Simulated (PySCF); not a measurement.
**SOF2 (thionyl fluoride) at 5 levels**

Aim: a comparison of 5 runs (HF/def2-SVP, PBE0/def2-SVP, B3LYP/6-31G*, TPSS/cc-pVTZ, MP2/pcseg-1) of SOF2 (thionyl fluoride). The job is set up through a Python script.

Program for the calculation: PySCF 2.14.0.

**Experimental background.**

Rotational spectroscopy of the gas gives, in the A-reduction, $A = 8614.8$ MHz, $B = 8356.95$ MHz and $C = 4952.94$ MHz, as compiled in a reference work [4]. These constants include vibrational averaging, which usually leaves them a few tenths of a percent below those of the static equilibrium structure. That difference far exceeds the last digits quoted, so a calculation without vibrational corrections should not be judged by them.

The molecule is pyramidal, with sulfur at the apex. Compiled bond lengths are $141.2$ pm for S–O [1] and $1.585 \pm 0.005$ Å for S–F [2]. The F–S–O angle is $106.8^\circ$ [1] and the F–S–F angle $92.8 \pm 1^\circ$ [2]. A rigid molecule built from these four values, with the most abundant isotopes, reproduces the three rotational constants to roughly $0.1\,\%$. This shows that the figures are mutually consistent, but not that they are independent.

The total dipole moment is $1.63$ D, also a compiled value [3]. By symmetry it lies in the mirror plane that contains the S–O bond.

The F 1s binding energy depends most on an outside calibration. Gas-phase photoelectron spectroscopy with Mg K$\alpha$ radiation puts it at $693.6$ eV, on a scale where F 1s of CHF$_3$ lies at $694.4$ eV [5]. Any revision of that reference moves the value equally. A Hartree–Fock orbital energy omits the relaxation around the core hole and so overestimates the binding energy.

Sources

[1] a printed reference work, on bond angles and electron pair repulsion in molecules
[2] a printed reference work, on bond lengths and angles of inorganic molecules
[3] a printed reference work, on dielectric and dipole properties of inorganic substances
[4] a printed reference work, on rotational and centrifugal distortion constants of asymmetric rotors
[5] a printed reference work, on fluorine core-level binding energies from photoelectron spectroscopy

This is context; the session makes no direct comparison.

## Step 1: The system as given

SOF2 has 4 atoms, charge 0, and is taken as a singlet. SMILES: `O=S(F)F`. Geometry: relaxed at PBE0-D4/def2-TZVP.

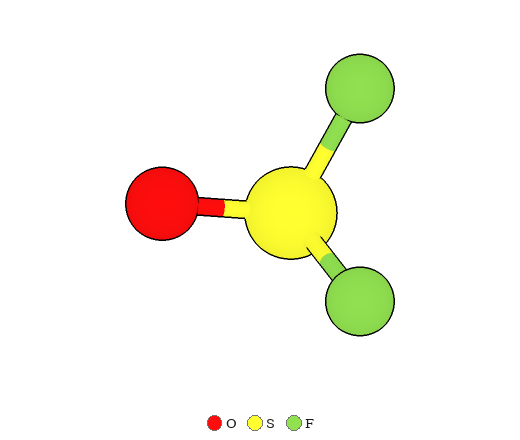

Viewed from a chosen angle; oxygen red, sulfur yellow, fluorine green.

## Step 2: Energy and gradient at HF/def2-SVP (run 1)

File input.xyz:

```xyz
4
F2OS
O      0.932400     0.066600    -1.017800
S     -0.151300    -0.426200    -0.245700
F     -1.124400     0.804200     0.000400
F      0.343300    -0.444600     1.263100
```

File run.py:

```python
import pyscf.grad
from pyscf import gto

mol = gto.M(
    atom='input.xyz',
    max_memory=1860,
    charge=0,
    verbose=4,
    basis='def2-svp',
)

hf = mol.RHF()
hf.conv_tol = 1e-10
hf.kernel()
if not hf.converged:
    hf = hf.newton().run(hf.mo_coeff, hf.mo_occ)

energy = hf.e_tot
print('E(%s) = %.9f' % ('HF', energy))
grad = hf.Gradients().kernel()
dip = hf.dip_moment()
pop, q = hf.mulliken_pop()
```

The run is started by

```bash
$ OMP_NUM_THREADS=1 python run.py
```

What it wrote:

```text
PySCF version 2.14.0

[INPUT] num. atoms = 4
[INPUT] num. electrons = 42
[INPUT] charge = 0
[INPUT] spin (= nelec alpha-beta = 2S) = 0
[INPUT] symmetry False subgroup None
[INPUT] Mole.unit = angstrom
[INPUT] Symbol           X                Y                Z      unit          X                Y                Z       unit  Magmom
[INPUT]  1 O      0.932400000000   0.066600000000  -1.017800000000 AA    1.761980638544   0.125855759896  -1.923363249582 Bohr   0.0
[INPUT]  2 S     -0.151300000000  -0.426200000000  -0.245700000000 AA   -0.285915562647  -0.805401274290  -0.464305708806 Bohr   0.0
[INPUT]  3 F     -1.124400000000   0.804200000000   0.000400000000 AA   -2.124808054461   1.519717749375   0.000755890450 Bohr   0.0
[INPUT]  4 F      0.343300000000  -0.444600000000   1.263100000000 AA    0.648742978563  -0.840172234982   2.386913067938 Bohr   0.0

nuclear repulsion = 193.929517224793
number of shells = 26
number of NR pGTOs = 108
number of NR cGTOs = 60
basis = def2-svp
ecp = {}

[... 43 lines left out ...]
converged SCF energy = -670.835254278674
[... 11 lines left out ...]
Dipole moment(X, Y, Z, Debye): -1.47334, -1.81881, -0.08688
[... 26 lines left out ...]
pop of  1 S 4py           0.42777
pop of  1 S 4pz           0.23593
pop of  1 S 3dxy          0.12016
pop of  1 S 3dyz          0.06979
pop of  1 S 3dz^2         0.14821
pop of  1 S 3dxz          0.09847
pop of  1 S 3dx2-y2       0.07140
pop of  2 F 1s            1.99167
pop of  2 F 2s            1.12942
pop of  2 F 3s            0.83459
pop of  2 F 2px           1.09757
pop of  2 F 2py           1.04735
pop of  2 F 2pz           1.17525
pop of  2 F 3px           0.71252
pop of  2 F 3py           0.67587
pop of  2 F 3pz           0.75163
pop of  2 F 3dxy          0.00381
pop of  2 F 3dyz          0.00114
pop of  2 F 3dz^2         0.00130
pop of  2 F 3dxz          0.00073
pop of  2 F 3dx2-y2       0.00168
pop of  3 F 1s            1.99167
pop of  3 F 2s            1.12942
pop of  3 F 3s            0.83460
pop of  3 F 2px           1.15886
pop of  3 F 2py           1.18499
pop of  3 F 2pz           0.97630
pop of  3 F 3px           0.74134
pop of  3 F 3py           0.75598
pop of  3 F 3pz           0.64271
pop of  3 F 3dxy          0.00022
pop of  3 F 3dyz          0.00151
pop of  3 F 3dz^2         0.00432
pop of  3 F 3dxz          0.00241
pop of  3 F 3dx2-y2       0.00020
 ** Mulliken atomic charges  **
charge of    0O =     -0.56858
charge of    1S =      1.41762
charge of    2F =     -0.42451
charge of    3F =     -0.42453
```

It took 5.1 s on 1 thread of Intel Xeon at 2.50GHz (Skylake/Cascade Lake), shared host; peak memory 0.13 GiB.

## Step 3: Energy and forces at PBE0/def2-SVP (run 2)

File geometry.xyz:

```xyz
4
F2OS
O      0.932400     0.066600    -1.017800
S     -0.151300    -0.426200    -0.245700
F     -1.124400     0.804200     0.000400
F      0.343300    -0.444600     1.263100
```

File calc.py:

```python
# O=S(F)F
from pyscf import gto, dft

system = gto.Mole()
system.atom = 'geometry.xyz'
system.max_memory = 1860
system.verbose = 3
system.charge = 0
system.basis = 'def2-svp'
system.build()

myscf = dft.RKS(system, xc='pbe0')
myscf.conv_tol = 1e-10
myscf.grids.level = 5
myscf.kernel()
if not myscf.converged:
    myscf = myscf.newton().run(myscf.mo_coeff, myscf.mo_occ)

energy = myscf.e_tot
print(f'total energy: {energy:.8f} hartree')
grad = myscf.nuc_grad_method().kernel()
myscf.analyze()
```

The run is started by

```bash
$ OMP_NUM_THREADS=1 python calc.py
```

What it wrote:

```text
converged SCF energy = -672.300699082416
total energy: -672.30069908 hartree
--------------- RKS gradients ---------------
         x                y                z
0 O    -0.0224795472    -0.0095021718     0.0167481457
1 S     0.0158221125     0.0230403846     0.0043619600
2 F     0.0118356647    -0.0140195649    -0.0032462002
3 F    -0.0051725179     0.0004619192    -0.0178546741
----------------------------------------------
**** MO energy ****
MO #1   energy= -89.2466949525457  occ= 2
MO #2   energy= -24.8215728776153  occ= 2
MO #3   energy= -24.8214448160978  occ= 2
MO #4   energy= -19.2536948293432  occ= 2
MO #5   energy= -8.22673126172459  occ= 2
MO #6   energy= -6.16870740932735  occ= 2
MO #7   energy= -6.16810536718537  occ= 2
MO #8   energy= -6.15935112409926  occ= 2
MO #9   energy= -1.31807779553922  occ= 2
MO #10  energy= -1.25093235065161  occ= 2
MO #11  energy= -1.12698909599066  occ= 2
MO #12  energy= -0.741931086215128 occ= 2
MO #13  energy= -0.614270327459171 occ= 2
MO #14  energy= -0.580256243706168 occ= 2
MO #15  energy= -0.548633237552072 occ= 2
MO #16  energy= -0.50008955326791  occ= 2
MO #17  energy= -0.492033515530219 occ= 2
MO #18  energy= -0.466551699952526 occ= 2
MO #19  energy= -0.426144904763658 occ= 2
MO #20  energy= -0.399041317495003 occ= 2
MO #21  energy= -0.348295146267648 occ= 2
MO #22  energy= -0.0313821868229036 occ= 0
MO #23  energy= 0.0177241839400297 occ= 0
MO #24  energy= 0.107513397144686  occ= 0
MO #25  energy= 0.309887148553711  occ= 0
MO #26  energy= 0.534992054831228  occ= 0
MO #27  energy= 0.537946227944442  occ= 0
MO #28  energy= 0.588343984939569  occ= 0
MO #29  energy= 0.63172463542405   occ= 0
MO #30  energy= 0.64347638555496   occ= 0
MO #31  energy= 0.698325931889899  occ= 0
MO #32  energy= 0.838363694700816  occ= 0
MO #33  energy= 0.841068743735055  occ= 0
MO #34  energy= 0.986991253387735  occ= 0
MO #35  energy= 0.987789165546885  occ= 0
MO #36  energy= 1.12436506102557   occ= 0
MO #37  energy= 1.13981968005984   occ= 0
MO #38  energy= 1.15914223576618   occ= 0
MO #39  energy= 1.17954015085867   occ= 0
MO #40  energy= 1.22418754516231   occ= 0
MO #41  energy= 1.29422456822383   occ= 0
MO #42  energy= 1.32562916888532   occ= 0
MO #43  energy= 1.33964182088028   occ= 0
MO #44  energy= 1.63552407642062   occ= 0
MO #45  energy= 1.86907646967679   occ= 0
MO #46  energy= 2.58716802977796   occ= 0
MO #47  energy= 2.59137538671282   occ= 0
MO #48  energy= 2.72260076247452   occ= 0
MO #49  energy= 2.74514737470249   occ= 0
MO #50  energy= 3.00826866802377   occ= 0
MO #51  energy= 3.02164753870931   occ= 0
MO #52  energy= 3.02240386516679   occ= 0
MO #53  energy= 3.02860400426532   occ= 0
MO #54  energy= 3.0307366526846    occ= 0
MO #55  energy= 3.11528075991533   occ= 0
MO #56  energy= 3.16003213313214   occ= 0
MO #57  energy= 3.17367355832203   occ= 0
MO #58  energy= 3.2608362279023    occ= 0
MO #59  energy= 3.46833510840278   occ= 0
MO #60  energy= 3.52119798400612   occ= 0
 ** Mulliken atomic charges  **
charge of    0O =     -0.66058
charge of    1S =      1.46358
charge of    2F =     -0.40150
charge of    3F =     -0.40150
Dipole moment(X, Y, Z, Debye): -1.14059, -1.36185, -0.02158
```

Run time: 28 s. Hardware: 1 thread of Intel Xeon at 2.50GHz (Skylake/Cascade Lake), shared host; peak memory 0.6 GiB.

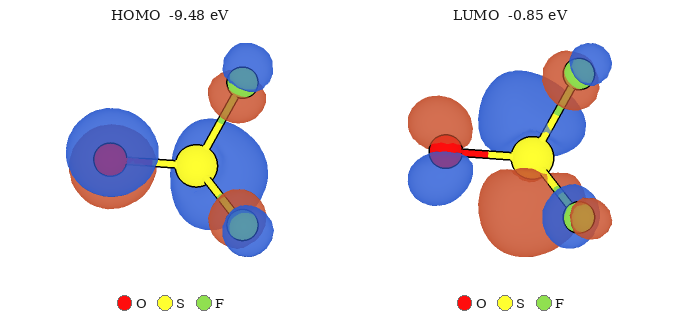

Frontier orbitals of this run, surfaces at ±0.2 Å^-3/2.

Runs 3 to 4 aren't shown in full; the table further down has their settings and results.

## Step 4: Energy and gradient at MP2/pcseg-1 (run 5)

File calc.py:

```python
# O=S(F)F
import pyscf.grad
from pyscf import gto, scf, mp

mol = gto.Mole()
mol.atom = '''
O      0.932400     0.066600    -1.017800
S     -0.151300    -0.426200    -0.245700
F     -1.124400     0.804200     0.000400
F      0.343300    -0.444600     1.263100
'''
mol.max_memory = 1860
mol.charge = 0
mol.verbose = 3
mol.basis = 'pcseg-1'
mol.build()

hf = scf.RHF(mol)
hf.conv_tol = 1e-10
hf.kernel()
if not hf.converged:
    hf = hf.newton().run(hf.mo_coeff, hf.mo_occ)

pt = mp.MP2(hf, frozen=8).run()
etot = pt.e_tot
print('E = %.10f Eh' % etot)
grad = pt.Gradients().kernel()
hf.analyze()
```

The run is started by

```bash
$ OMP_NUM_THREADS=1 python calc.py
```

What it wrote:

```text
converged SCF energy = -671.077568282091
E(RMP2) = -671.779808493737  E_corr = -0.702240211646371
E(SCS-RMP2) = -671.748235433645  E_corr = -0.670667151554039
E = -671.7798084937 Eh
--------------- RMP2 gradients ---------------
         x                y                z
0 O    -0.0369285530    -0.0153297086     0.0277724782
1 S     0.0213892031     0.0480191691     0.0226000402
2 F     0.0282156880    -0.0337483281    -0.0075952458
3 F    -0.0126763381     0.0010588676    -0.0427772727
----------------------------------------------
**** MO energy ****
MO #1   energy= -92.2396130563585  occ= 2
MO #2   energy= -26.3468434202316  occ= 2
MO #3   energy= -26.3468299595599  occ= 2
MO #4   energy= -20.5949143840452  occ= 2
MO #5   energy= -9.22674514523778  occ= 2
MO #6   energy= -6.91948689595821  occ= 2
MO #7   energy= -6.91886032811471  occ= 2
MO #8   energy= -6.91459517915866  occ= 2
MO #9   energy= -1.72782892686397  occ= 2
MO #10  energy= -1.66780115288429  occ= 2
MO #11  energy= -1.47160963686617  occ= 2
MO #12  energy= -0.994450936827668 occ= 2
MO #13  energy= -0.829469420193753 occ= 2
MO #14  energy= -0.804402220886984 occ= 2
MO #15  energy= -0.779653332297435 occ= 2
MO #16  energy= -0.727961339566495 occ= 2
MO #17  energy= -0.713690462651801 occ= 2
MO #18  energy= -0.690505890239465 occ= 2
MO #19  energy= -0.613657522662964 occ= 2
MO #20  energy= -0.563290945390905 occ= 2
MO #21  energy= -0.501446728274467 occ= 2
MO #22  energy= 0.105116605511971  occ= 0
MO #23  energy= 0.152445527249661  occ= 0
MO #24  energy= 0.238373859861898  occ= 0
MO #25  energy= 0.381877162749871  occ= 0
MO #26  energy= 0.402232840589366  occ= 0
MO #27  energy= 0.434697015013129  occ= 0
MO #28  energy= 0.510931338449077  occ= 0
MO #29  energy= 0.762127807485748  occ= 0
MO #30  energy= 0.819725965065187  occ= 0
MO #31  energy= 0.858511336993469  occ= 0
MO #32  energy= 0.911733567539172  occ= 0
MO #33  energy= 1.01927957031672   occ= 0
MO #34  energy= 1.11206818092526   occ= 0
MO #35  energy= 1.11238203890353   occ= 0
MO #36  energy= 1.25036507456959   occ= 0
MO #37  energy= 1.34363608908729   occ= 0
MO #38  energy= 1.35574414126128   occ= 0
MO #39  energy= 1.37800283593551   occ= 0
MO #40  energy= 1.39570302474983   occ= 0
MO #41  energy= 1.51024314764047   occ= 0
MO #42  energy= 1.53793255028621   occ= 0
MO #43  energy= 1.78848714455666   occ= 0
MO #44  energy= 2.11495232414727   occ= 0
MO #45  energy= 2.3849758212681    occ= 0
MO #46  energy= 2.47940026516034   occ= 0
MO #47  energy= 2.49495468122142   occ= 0
MO #48  energy= 2.58589783675405   occ= 0
MO #49  energy= 2.62781135668197   occ= 0
MO #50  energy= 2.70776096964158   occ= 0
MO #51  energy= 2.71424334657085   occ= 0
MO #52  energy= 2.71987114221547   occ= 0
MO #53  energy= 2.72714525639257   occ= 0
MO #54  energy= 2.75002360971949   occ= 0
MO #55  energy= 2.90925396935117   occ= 0
MO #56  energy= 2.93298986013557   occ= 0
MO #57  energy= 2.96286241013063   occ= 0
MO #58  energy= 3.1736312013015    occ= 0
MO #59  energy= 3.39700446125304   occ= 0
MO #60  energy= 3.40747427676896   occ= 0
 ** Mulliken atomic charges  **
charge of    0O =     -0.76333
charge of    1S =      1.69144
charge of    2F =     -0.46405
charge of    3F =     -0.46406
Dipole moment(X, Y, Z, Debye): -1.47127, -1.81720, -0.08767
```

Wall time 11 s (1 thread of Intel Xeon at 2.50GHz (Skylake/Cascade Lake), shared host); peak memory 0.26 GiB.

## Step 5: Overview of the runs

```csv
run,level,integration grid,Cartesian functions,energy (Eh),dipole moment (D) of the reference,HOMO energy (eV),LUMO energy (eV),wall time
1,HF/def2-SVP,–,no,-670.835254,2.34,-13.58,3.23,5.1 s
2,PBE0/def2-SVP,5,no,-672.300699,1.78,-9.48,-0.85,28 s
3,B3LYP/6-31G* (Cartesian functions),5,yes,-673.041223,1.73,-9.03,-0.97,30 s
4,TPSS/cc-pVTZ,5,no,-673.254782,1.51,-8.09,-1.91,1.9 min
5,MP2/pcseg-1,–,no,-671.779808,2.34,-13.65,2.86,11 s
```

## Step 6: Summary of results

| quantity | value |
| --- | --- |
| run 5: total energy | -671.77981 Eh |
| run 5: dipole moment (Hartree–Fock density) | 2.34 D |
| run 5: HOMO energy (Hartree–Fock orbitals) | -13.65 eV |
| run 5: LUMO energy (Hartree–Fock orbitals) | 2.86 eV |
| run 5: HOMO–LUMO gap (Hartree–Fock orbitals) | 16.51 eV |
| run 5: correlation energy (8 core orbitals frozen) | -702.2 mEh |
| run 5: largest force on an atom | 2.942 eV/Å |

In words: Over runs 1, 2, 3, 4 the dipole moment (its size) runs from 1.51 D (TPSS/cc-pVTZ) to 2.34 D (HF/def2-SVP). The two ends differ in method and basis. Over runs 1, 2, 3, 4 the HOMO–LUMO gap runs from 6.18 eV (TPSS/cc-pVTZ) to 16.81 eV (HF/def2-SVP). Totals of different functionals can't be ranked against each other. All runs together took 3.2 min, the longest 1.9 min.
